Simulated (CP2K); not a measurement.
# GeH3F (fluorogermane): GFN1-xTB

What is the vertical singlet–triplet gap of GeH3F (fluorogermane) at GFN1-xTB? 

The results are computed with CP2K 2026.2.

5 further runs of the same task are left out: 4 that didn't finish, 1 set aside as unsound or not needed.

**Experimental background.**

Vibrational spectroscopy of the gas gives all six fundamentals of this C₃ᵥ molecule, here as compiled values. The Ge–H stretches lie at 2120.6 cm⁻¹ (ν₁, a₁) and 2131.8 cm⁻¹ (ν₄, e) [1]. The GeH₃ deformations follow at 859.0 cm⁻¹ (ν₂, a₁) and 874.2 cm⁻¹ (ν₅, e), the Ge–F stretch at 689.1 cm⁻¹ (ν₃, a₁) and the GeH₃ rock at 642.5 cm⁻¹ (ν₆, e) [1]. These are observed fundamentals, so they include anharmonicity. It matters most for the Ge–H stretches, where harmonic wavenumbers lie higher by very roughly 70 cm⁻¹.

Microwave and infrared spectroscopy together give a Ge–F bond length of 1.732 Å in the gas, also a compiled value [2]. Zero-point motion generally makes a bond length derived from rotational constants slightly longer than the equilibrium one, here by perhaps a few thousandths of an ångström.

Photoelectron spectroscopy of the gas gives a compiled vertical ionisation energy of 12.3 eV for the 2e orbital [3]. The label counts valence orbitals only, since an all-electron numbering would also include e orbitals of the germanium core. The matching calculated quantity is the energy difference between cation and neutral molecule, both at the neutral geometry; an adiabatic value would also include the relaxation of the cation.

Sources

[1] a printed reference work, on vibrational frequencies of small polyatomic molecules
[2] a printed reference work, on gas-phase molecular structures, bond lengths and angles
[3] a printed reference work, on photoelectron ionization energies of small inorganic molecules

The runs below aren't set against these values.

## (1) The molecule

GeH3F: 5 atoms, total charge 0, spin state singlet. SMILES: `[F][GeH3]`. Geometry: relaxed at PBE0-D4/def2-TZVP.

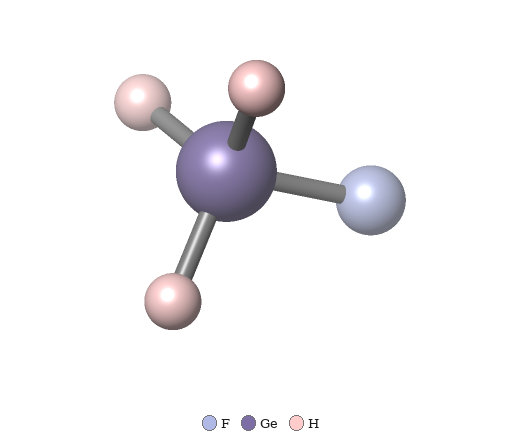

Viewed from a chosen angle; fluorine light blue, germanium purple, hydrogen pink.

## (2) A single-point energy at GFN1-xTB

Input file molecule.xyz:

```xyz
5

F     -1.046500     0.474300     1.162200
Ge     0.068200    -0.041600    -0.072800
H      1.331000    -0.512000     0.658600
H     -0.627800    -1.178000    -0.831200
H      0.325100     1.183600    -0.958100
```

Input file run.inp:

```
&FORCE_EVAL
   METHOD Quickstep
   &DFT
      CHARGE 0
      MULTIPLICITY 1
      &QS
         METHOD XTB
         EPS_DEFAULT 1.0E-10
         &XTB
            GFN_TYPE 1
            CHECK_ATOMIC_CHARGES F
         &END XTB
      &END QS
      &POISSON
         PERIODIC NONE
         POISSON_SOLVER ANALYTIC
      &END POISSON
      &SCF
         SCF_GUESS ATOMIC
         EPS_SCF 1.0E-07
         MAX_SCF 30
         &OT ON
            MINIMIZER DIIS
            PRECONDITIONER FULL_SINGLE_INVERSE
         &END OT
         &OUTER_SCF
            EPS_SCF 1.0E-07
            MAX_SCF 10
         &END OUTER_SCF
      &END SCF
      &PRINT
         &MOMENTS
            PERIODIC F
            REFERENCE COM
            MAX_MOMENT 1
         &END MOMENTS
         &MO_CUBES
            NLUMO 1
            NHOMO -1
            WRITE_CUBE F
         &END MO_CUBES
         &HIRSHFELD OFF
         &END HIRSHFELD
      &END PRINT
   &END DFT
   &SUBSYS
      &CELL
         ABC [angstrom] 10.4 10.4 10.1
         PERIODIC NONE
      &END CELL
      &TOPOLOGY
         COORD_FILE_NAME molecule.xyz
         COORD_FILE_FORMAT XYZ
         &CENTER_COORDINATES
         &END CENTER_COORDINATES
      &END TOPOLOGY
   &END SUBSYS
&END FORCE_EVAL

&GLOBAL
   PROJECT run
   RUN_TYPE ENERGY
   PRINT_LEVEL MEDIUM
&END GLOBAL
```

Command:

```
OMP_NUM_THREADS=1 cp2k.psmp run.inp > run.out
```

What it wrote:

```text
CP2K| version string:                                       CP2K version 2026.2
 CP2K| Input file name                                                   run.inp

 GLOBAL| Basis set file name                                           BASIS_SET
 GLOBAL| Potential file name                                           POTENTIAL
 GLOBAL| Coordinate file name                                       molecule.xyz
 GLOBAL| Method name                                                        CP2K
 GLOBAL| Project name                                                        run
 GLOBAL| Run type                                                         ENERGY
 GLOBAL| FFT library                                                       FFTW3
 GLOBAL| Diagonalization library                                       ScaLAPACK
 GLOBAL| Global print level                                               MEDIUM
 GLOBAL| Total number of message passing processes                             1
 GLOBAL| Number of threads for this process                                    1
 GLOBAL| CPU model name                                                  UNKNOWN

 CELL| Volume [angstrom^3]:                                          1092.416000
 CELL| Vector a [angstrom]:      10.400     0.000     0.000   |a| =    10.400000
 CELL| Vector b [angstrom]:       0.000    10.400     0.000   |b| =    10.400000
 CELL| Vector c [angstrom]:       0.000     0.000    10.100   |c| =    10.100000
 CELL| Angle (b,c), alpha [degree]:                                    90.000000
 CELL| Angle (a,c), beta  [degree]:                                    90.000000
 CELL| Angle (a,b), gamma [degree]:                                    90.000000
 CELL| Numerically orthorhombic:                                             YES
 CELL| Periodicity                                                          NONE

 GENERATE|  Preliminary Number of Bonds generated:                             0
 GENERATE|  Achieved consistency in connectivity generation.

 xTB| Parameter file                                             xTB1_parameters
 xTB| Basis expansion STO-NG                                                   6
 xTB| Basis expansion STO-NG for Hydrogen                                      4
 xTB| Repulsive pair potential accuracy                               0.1000E-09
 xTB| Repulsive enhancement factor                                      0.000000
 xTB| Halogen interaction potential                                            T
 xTB| Halogen interaction potential cutoff radius                         20.000
 xTB| Nonbonded interactions                                                   F
 xTB| vdW potential type:                                              DFTD3(BJ)
 xTB| D3 Dispersion: Parameter                                         dftd3.dat
 xTB| Huckel constants ks kp kd                        1.850     2.250     2.000
 xTB| Huckel constants ksp k2sh                                  2.080     2.850
 xTB| Mataga-Nishimoto exponent                                            2.000
 xTB| Repulsion potential exponent                                         1.500
 xTB| Coordination number scaling kcn(s) kcn(p) kc     0.006    -0.003    -0.005
 xTB| Electronegativity scaling                                           -0.007
 xTB| Halogen potential scaling kxr kx2                          1.300     0.440
 xTB| SCC mixer:                                                       AUTO
 xTB| tblite accuracy:                                                 1.000E+00
 xTB| tblite SCC mixer damping:                                            0.400
 xTB| tblite SCC mixer iterations:                                           250
 xTB| tblite SCC mixer memory:                                               250
 xTB| tblite SCC mixer solver:                                         GVD
 xTB| tblite SCC mixer omega0:                                         1.000E-02
 xTB| tblite SCC mixer min weight:                                     1.000E+00
 xTB| tblite SCC mixer max weight:                                     1.000E+05
 xTB| tblite SCC mixer weight factor:                                  1.000E-02

 vdW POTENTIAL|                                                   Pair Potential
 vdW POTENTIAL|          DFT-D3 (Version 3.1)
 vdW POTENTIAL|          Potential Form: S. Grimme et al, JCP 132: 154104 (2010)
 vdW POTENTIAL|          BJ Damping: S. Grimme et al, JCC 32: 1456 (2011)
 vdW POTENTIAL|          Cutoff Radius [Bohr]:                             15.00
 vdW POTENTIAL|          s6 Scaling Factor:                               1.0000
 vdW POTENTIAL|          a1 Damping Factor:                               0.6300
 vdW POTENTIAL|          s8 Scaling Factor:                               2.4000
 vdW POTENTIAL|          a2 Damping Factor:                               5.0000
 vdW POTENTIAL|          Cutoff for CN calculation:                   0.1000E-05

 ATOMIC KIND INFORMATION

  1. Atomic kind: F                                     Number of atoms:       1

     Orbital Basis Set                                           Fluorine_STO-6G

       Number of orbital shell sets:                                           2
       Number of orbital shells:                                               2
       Number of primitive Cartesian functions:                               12
       Number of Cartesian basis functions:                                    4
       Number of spherical basis functions:                                    4
       Norm type:                                                              2

     AE Potential information for                                       Fluorine
       Gaussian exponent of the core charge distribution:               3.858025
       Electronic configuration (s p d ...):                       2   5   0   0

  2. Atomic kind: Ge                                    Number of atoms:       1

     Orbital Basis Set                                          Germanium_STO-6G

       Number of orbital shell sets:                                           3
       Number of orbital shells:                                               3
       Number of primitive Cartesian functions:                               18
       Number of Cartesian basis functions:                                   10
       Number of spherical basis functions:                                    9
       Norm type:                                                              2

     AE Potential information for                                      Germanium
       Gaussian exponent of the core charge distribution:               1.343725
       Electronic configuration (s p d ...):                       2   2   0   0

  3. Atomic kind: H                                     Number of atoms:       3

     Orbital Basis Set                                           Hydrogen_STO-4G

       Number of orbital shell sets:                                           2
       Number of orbital shells:                                               2
       Number of primitive Cartesian functions:                               16
       Number of Cartesian basis functions:                                    2
       Number of spherical basis functions:                                    2
       Norm type:                                                              2

     AE Potential information for                                       Hydrogen
       Gaussian exponent of the core charge distribution:              12.500000
       Electronic configuration (s p d ...):                       1   0   0   0

 MOLECULE KIND INFORMATION

 All atoms are their own molecule, skipping detailed information

 TOTAL NUMBERS AND MAXIMUM NUMBERS

  Total number of            - Atomic kinds:                                   3
                             - Atoms:                                          5
                             - Shell sets:                                    11
                             - Shells:                                        11
                             - Primitive Cartesian functions:                 78
                             - Cartesian basis functions:                     20
                             - Spherical basis functions:                     19

  Maximum angular momentum of the orbital basis functions:                     2

 MODULE QUICKSTEP: ATOMIC COORDINATES IN ANGSTROM

   Atom Kind Element         X             Y             Z       Z(eff)     Mass
      1    1 F     9      4.011250      5.671500      6.110150   7.0000  18.9984
      2    2 Ge   32      5.125950      5.155600      4.875150   4.0000  72.6400
      3    3 H     1      6.388750      4.685200      5.606550   1.0000   1.0079
      4    3 H     1      4.429950      4.019200      4.116750   1.0000   1.0079
      5    3 H     1      5.382850      6.380800      3.989850   1.0000   1.0079

 SCF PARAMETERS         Density guess:                                    ATOMIC
                        --------------------------------------------------------
                        max_scf:                                              30
                        max_scf_history:                                       0
                        max_diis:                                              4
                        --------------------------------------------------------
                        eps_scf:                                        1.00E-07
                        eps_scf_history:                                0.00E+00
                        eps_diis:                                       0.00E+00
                        eps_eigval:                                     1.00E-05
                        --------------------------------------------------------
                        level_shift [a.u.]:                             0.000000
                        --------------------------------------------------------
                        Outer loop SCF in use
                        No variables optimised in outer loop
                        eps_scf                                         1.00E-07
                        max_scf                                               10
                        No outer loop optimization
                        step_size                                       5.00E-01

 PW_GRID| Information for grid number                                          1
 PW_GRID| Cutoff [a.u.]                                                      1.0
 PW_GRID| spherical cutoff:                                                   NO
 PW_GRID|   Bounds   1             -4       4                Points:           9
 PW_GRID|   Bounds   2             -4       4                Points:           9
 PW_GRID|   Bounds   3             -4       4                Points:           9
 PW_GRID| Volume element (a.u.^3)   10.11         Volume (a.u.^3)      7371.9887
 PW_GRID| Grid span                                                    FULLSPACE

 POISSON| Solver                                                        ANALYTIC
 POISSON| Periodicity                                                       NONE

 Extrapolation method: initial_guess

 Number of electrons:                                                         14
 Number of occupied orbitals:                                                  7
 Number of molecular orbitals:                                                 7

 Number of orbital functions:                                                 19
 Number of independent orbital functions:                                     19

 SCF WAVEFUNCTION OPTIMIZATION

  ----------------------------------- OT ---------------------------------------
  Minimizer      : DIIS                : direct inversion
                                         in the iterative subspace
                                         using   7 DIIS vectors
                                         safer DIIS on
  Preconditioner : FULL_SINGLE_INVERSE : inversion of
                                         H + eS - 2*(Sc)(c^T*H*c+const)(Sc)^T
  Precond_solver : DEFAULT
  stepsize       :    0.08000000                  energy_gap     :    0.08000000
  eps_taylor     :   0.10000E-15                  max_taylor     :             4
  ----------------------------------- OT ---------------------------------------

  Step     Update method      Time    Convergence         Total energy    Change
  ------------------------------------------------------------------------------
     1 OT DIIS     0.80E-01    0.0     0.34298669        -8.1554616505 -8.16E+00
     2 OT DIIS     0.80E-01    0.0     0.80753322        -7.7160568589  4.39E-01
     3 OT DIIS     0.80E-01    0.0     0.10924233        -8.3731217578 -6.57E-01
     4 OT DIIS     0.80E-01    0.0     0.06665777        -8.4163338674 -4.32E-02
     5 OT DIIS     0.80E-01    0.0     0.04076960        -8.4296286536 -1.33E-02
     6 OT DIIS     0.80E-01    0.0     0.00955549        -8.4372149066 -7.59E-03
[... 15 lines of this table left out ...]
    22 OT DIIS     0.80E-01    0.0     0.00000012        -8.4379929579 -3.20E-13
    23 OT DIIS     0.80E-01    0.0     0.00000006        -8.4379929579 -1.44E-13

  *** SCF run converged in    23 steps ***

  Core Hamiltonian energy:                                     -8.49556392930765
  Repulsive potential energy:                                   0.02017888243437
  Electronic energy:                                            0.03704709126892
  DFTB3 3rd order energy:                                       0.00104870030329
  Dispersion energy:                                           -0.00070370256264
  Correction for halogen bonding:                               0.00000000000000

  Total energy:                                                -8.43799295786370

  outer SCF iter =    1 RMS gradient =   0.63E-07 energy =         -8.4379929579
  outer SCF loop converged in   1 iterations or   23 steps

 MULLIKEN POPULATION ANALYSIS

  # Atom   Element   Kind        Atomic population                    Net charge
       1     F          1                 7.302861                     -0.302861
       2     Ge         2                 3.620816                      0.379184
       3     H          3                 1.025452                     -0.025452
       4     H          3                 1.025449                     -0.025449
       5     H          3                 1.025421                     -0.025421
 # Total charge                          14.000000                     -0.000000

 TB_DIPOLE| Dipole type                                             non-periodic
 TB_DIPOLE| Ref. Point [Bohr]       9.28045233       9.93065499       9.66273016
 TB_DIPOLE| Moment [a.u.]           0.59836288      -0.27684424      -0.66299937
 TB_DIPOLE| Moment [Debye]          1.52088660      -0.70366779      -1.68517615
 TB_DIPOLE| Derivative [a.u.]       0.00000000       0.00000000       0.00000000

 -------------------------------------------------------------------------------
 ----                             MULTIGRID INFO                            ----
 -------------------------------------------------------------------------------
 total grid count     :          2162              cutoff [a.u.]            1.00

 PW_GRID| Information for grid number                                          2
 PW_GRID| Cutoff [a.u.]                                                      1.0
 PW_GRID| spherical cutoff:                                                   NO
 PW_GRID|   Bounds   1             -4       4                Points:           9
 PW_GRID|   Bounds   2             -4       4                Points:           9
 PW_GRID|   Bounds   3             -4       4                Points:           9
 PW_GRID| Volume element (a.u.^3)   10.11         Volume (a.u.^3)      7371.9887
 PW_GRID| Grid span                                                    FULLSPACE

 POISSON| Solver                                                        ANALYTIC
 POISSON| Periodicity                                                       NONE

  Eigenvalues of the occupied subspace spin            1
 ---------------------------------------------
      -0.81010000     -0.65616481     -0.52875141     -0.52875046
      -0.52234229     -0.48512675     -0.48511175
 Fermi Energy [eV] :  -13.200562

 ENERGY| Total FORCE_EVAL ( QS ) energy [hartree]             -8.437992957863704

 MEMORY| Estimated peak process memory [MiB]                                 152

 -------------------------------------------------------------------------------
 ----                             MULTIGRID INFO                            ----
 -------------------------------------------------------------------------------
 total grid count     :          5053              cutoff [a.u.]            1.00

 -------------------------------------------------------------------------------
 -                                                                             -
 -                                T I M I N G                                  -
 -                                                                             -
 -------------------------------------------------------------------------------
 SUBROUTINE                       CALLS  ASD         SELF TIME        TOTAL TIME
                                MAXIMUM       AVERAGE  MAXIMUM  AVERAGE  MAXIMUM
 CP2K                                 1  1.0    0.005    0.005    0.272    0.272
 qs_energies                          1  2.0    0.000    0.000    0.187    0.187
 scf_env_do_scf                       1  3.0    0.000    0.000    0.181    0.181
 scf_env_do_scf_inner_loop           23  4.0    0.002    0.002    0.174    0.174
 qs_scf_new_mos                      23  5.0    0.000    0.000    0.161    0.161
 qs_scf_loop_do_ot                   23  6.0    0.000    0.000    0.161    0.161
 ot_scf_mini                         23  7.0    0.000    0.000    0.153    0.153
 dbcsr_multiply_generic             510 10.1    0.009    0.009    0.142    0.142
 ot_mini                             23  8.0    0.000    0.000    0.100    0.100
 qs_ot_get_derivative                23  9.0    0.000    0.000    0.084    0.084
 qs_init_subsys                       1  2.0    0.003    0.003    0.078    0.078
 qs_dispersion_pairpot_init           1  3.0    0.068    0.068    0.068    0.068
 qs_ot_get_derivative_diag           22 10.0    0.000    0.000    0.063    0.063
 make_m2s                          1020 11.1    0.004    0.004    0.057    0.057
 multiply_cannon                    510 11.1    0.025    0.025    0.041    0.041
 -------------------------------------------------------------------------------

 -------------------------------------------------------------------------------
```

Run time: 0.52 s. Hardware: 1 thread of Arm Neoverse V1, shared host.

(Continued in part 2 of 2.)
